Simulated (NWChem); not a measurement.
# wB97X/def2-SVP run of GeH3F (fluorogermane)

What is the vertical ionisation energy of GeH3F (fluorogermane) at wB97X/def2-SVP? 

Program for the calculation: NWChem 7.3.0.

8 further runs of the same task are left out: 8 set aside as unsound or not needed.

**What is known from experiment.**

Vibrational spectroscopy of the gas gives all six fundamentals of this C₃ᵥ molecule, here as compiled values. The Ge–H stretches lie at 2120.6 cm⁻¹ (ν₁, a₁) and 2131.8 cm⁻¹ (ν₄, e) [1]. The GeH₃ deformations follow at 859.0 cm⁻¹ (ν₂, a₁) and 874.2 cm⁻¹ (ν₅, e), the Ge–F stretch at 689.1 cm⁻¹ (ν₃, a₁) and the GeH₃ rock at 642.5 cm⁻¹ (ν₆, e) [1]. These are observed fundamentals, so they include anharmonicity. It matters most for the Ge–H stretches, where harmonic wavenumbers lie higher by very roughly 70 cm⁻¹.

Microwave and infrared spectroscopy together give a Ge–F bond length of 1.732 Å in the gas, also a compiled value [2]. Zero-point motion generally makes a bond length derived from rotational constants slightly longer than the equilibrium one, here by perhaps a few thousandths of an ångström.

Photoelectron spectroscopy of the gas gives a compiled vertical ionisation energy of 12.3 eV for the 2e orbital [3]. The label counts valence orbitals only, since an all-electron numbering would also include e orbitals of the germanium core. The matching calculated quantity is the energy difference between cation and neutral molecule, both at the neutral geometry; an adiabatic value would also include the relaxation of the cation.

Sources

[1] a printed reference work, on vibrational frequencies of small polyatomic molecules
[2] a printed reference work, on gas-phase molecular structures, bond lengths and angles
[3] a printed reference work, on photoelectron ionization energies of small inorganic molecules

This is context; the session makes no direct comparison.

## 1. The structure to begin with

GeH3F has 5 atoms, charge 0, and is taken as a singlet. As SMILES, `[F][GeH3]`. The shape is that of a PBE0-D4/def2-TZVP optimisation.

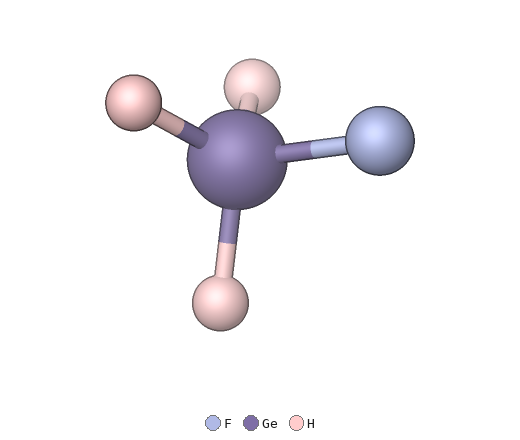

Viewed from a chosen angle; fluorine light blue, germanium purple, hydrogen pink.

## 2. The energy at wB97X/def2-SVP

File mol.nw:

```
start mol
memory total 2200 mb
geometry noautosym nocenter noautoz
  F       -1.046500       0.474300       1.162200
  Ge       0.068200      -0.041600      -0.072800
  H        1.331000      -0.512000       0.658600
  H       -0.627800      -1.178000      -0.831200
  H        0.325100       1.183600      -0.958100
end
basis spherical bse
  * library def2-SVP
end
dft
  xc wb97x
  grid fine
  convergence energy 0.01
  iterations 100
  mulliken
  print low
end
task dft
```

The run is started by

```bash
$ nwchem mol.nw > mol.out
```

Log:

```text
[...]
 d= 0,ls=0.0,diis     1  -2178.2885087810 -2.30D+03  1.45D-02  4.72D-01     1.2
[...]
 d= 0,ls=0.0,diis     7  -2178.3445061449 -1.00D-07  3.31D-06  1.10D-08     6.9
         Total DFT energy =    -2178.344506144863
      One electron energy =    -3287.621557228954
           Coulomb energy =     1073.251438349173
    Exchange-Corr. energy =      -90.673426378364
 Nuclear repulsion energy =      126.699039113282
[...]
      Total Density - Mulliken Population Analysis
     ---------------------------------------------
    Atom       Charge   Shell Charges
 -----------   ------   -------------------------------------------------------
    1 F    9     9.41   1.99  1.12  0.82  3.33  2.14  0.00
    2 Ge  32    31.31   2.00  2.00  1.99  1.11  0.12  6.00  5.98  1.33  0.61  8.10  1.82  0.26
    3 H    1     1.09   0.72  0.37  0.01
    4 H    1     1.09   0.72  0.36  0.01
    5 H    1     1.09   0.72  0.36  0.01
[...]
```

Run time: 7.5 s. Hardware: 1 thread of AMD EPYC 9R45 (Zen 5), shared host; peak memory 0.11 GiB.

## 3. The doublet cation, same level

File fgeh3.nw:

```
start fgeh3
title "FGeH3"
memory total 2200 mb
charge 1

geometry noautosym nocenter noautoz
  F     -1.046500     0.474300     1.162200
  Ge     0.068200    -0.041600    -0.072800
  H      1.331000    -0.512000     0.658600
  H     -0.627800    -1.178000    -0.831200
  H      0.325100     1.183600    -0.958100
end

basis "ao basis" spherical bse
  * library def2-SVP
end

dft
  xc wb97x
  mult 2
  grid fine
  convergence energy 0.01
  maxiter 100
  mulliken
  noprint "final vectors analysis"
end

task dft energy
```

The run is started by

```bash
$ nwchem fgeh3.nw > fgeh3.out
```

Log:

```text
[...]
          Wavefunction type:  spin polarized.
          No. of atoms     :     5
          No. of electrons :    43
[...]
          Charge           :     1
          Spin multiplicity:     2
[...]
          AO basis - number of functions:    61
[...]
              XC Information
              --------------
                       wb97x  Method XC Functional
                     Hartree-Fock (Exact) Exchange  1.000
                         wb97x Exchange Functional  1.000
                      wb97x Correlation Functional  1.000
[...]
 d= 0,ls=0.0,diis     1  -2177.4534508252 -2.30D+03  1.51D-02  1.98D+00     1.3
[...]
 d= 0,ls=0.0,diis    16  -2177.8870770450  6.34D-06  2.60D-06  2.99D-08    17.2
[...]
         Total DFT energy =    -2177.887077044955
      One electron energy =    -3274.506871044922
           Coulomb energy =     1060.204384286672
    Exchange-Corr. energy =      -90.283629399988
 Nuclear repulsion energy =      126.699039113282
[...]
      Total Density - Mulliken Population Analysis
     ---------------------------------------------
    Atom       Charge   Shell Charges
 -----------   ------   -------------------------------------------------------
    1 F    9     9.17   1.99  1.15  0.80  3.28  1.94  0.00
    2 Ge  32    31.27   2.00  2.00  1.99  1.21  0.09  6.00  5.98  1.31  0.53  8.10  1.82  0.25
    3 H    1     0.80   0.62  0.17  0.01
    4 H    1     0.82   0.63  0.18  0.01
    5 H    1     0.94   0.69  0.24  0.01
[...]
      <S2> =      0.7641 (Exact =     0.7500)
[...]
```

Wall time 18 s (1 thread of AMD EPYC 9R45 (Zen 5), shared host); peak memory 0.11 GiB.

## 4. What came out

At wB97X/def2-SVP:

| quantity | value |
| --- | --- |
| singlet GeH3F: total energy | -2178.34451 Eh |
| doublet cation: total energy | -2177.88708 Eh |
| doublet cation: ⟨S²⟩ | 0.764 |
| vertical ionisation energy (to the doublet cation) | 12.447 eV |

In words: The vertical ionisation energy comes to 12.45 eV (1201 kJ/mol). Mulliken charges (singlet GeH3F) run from -0.41 on F1 to +0.69 on Ge2.
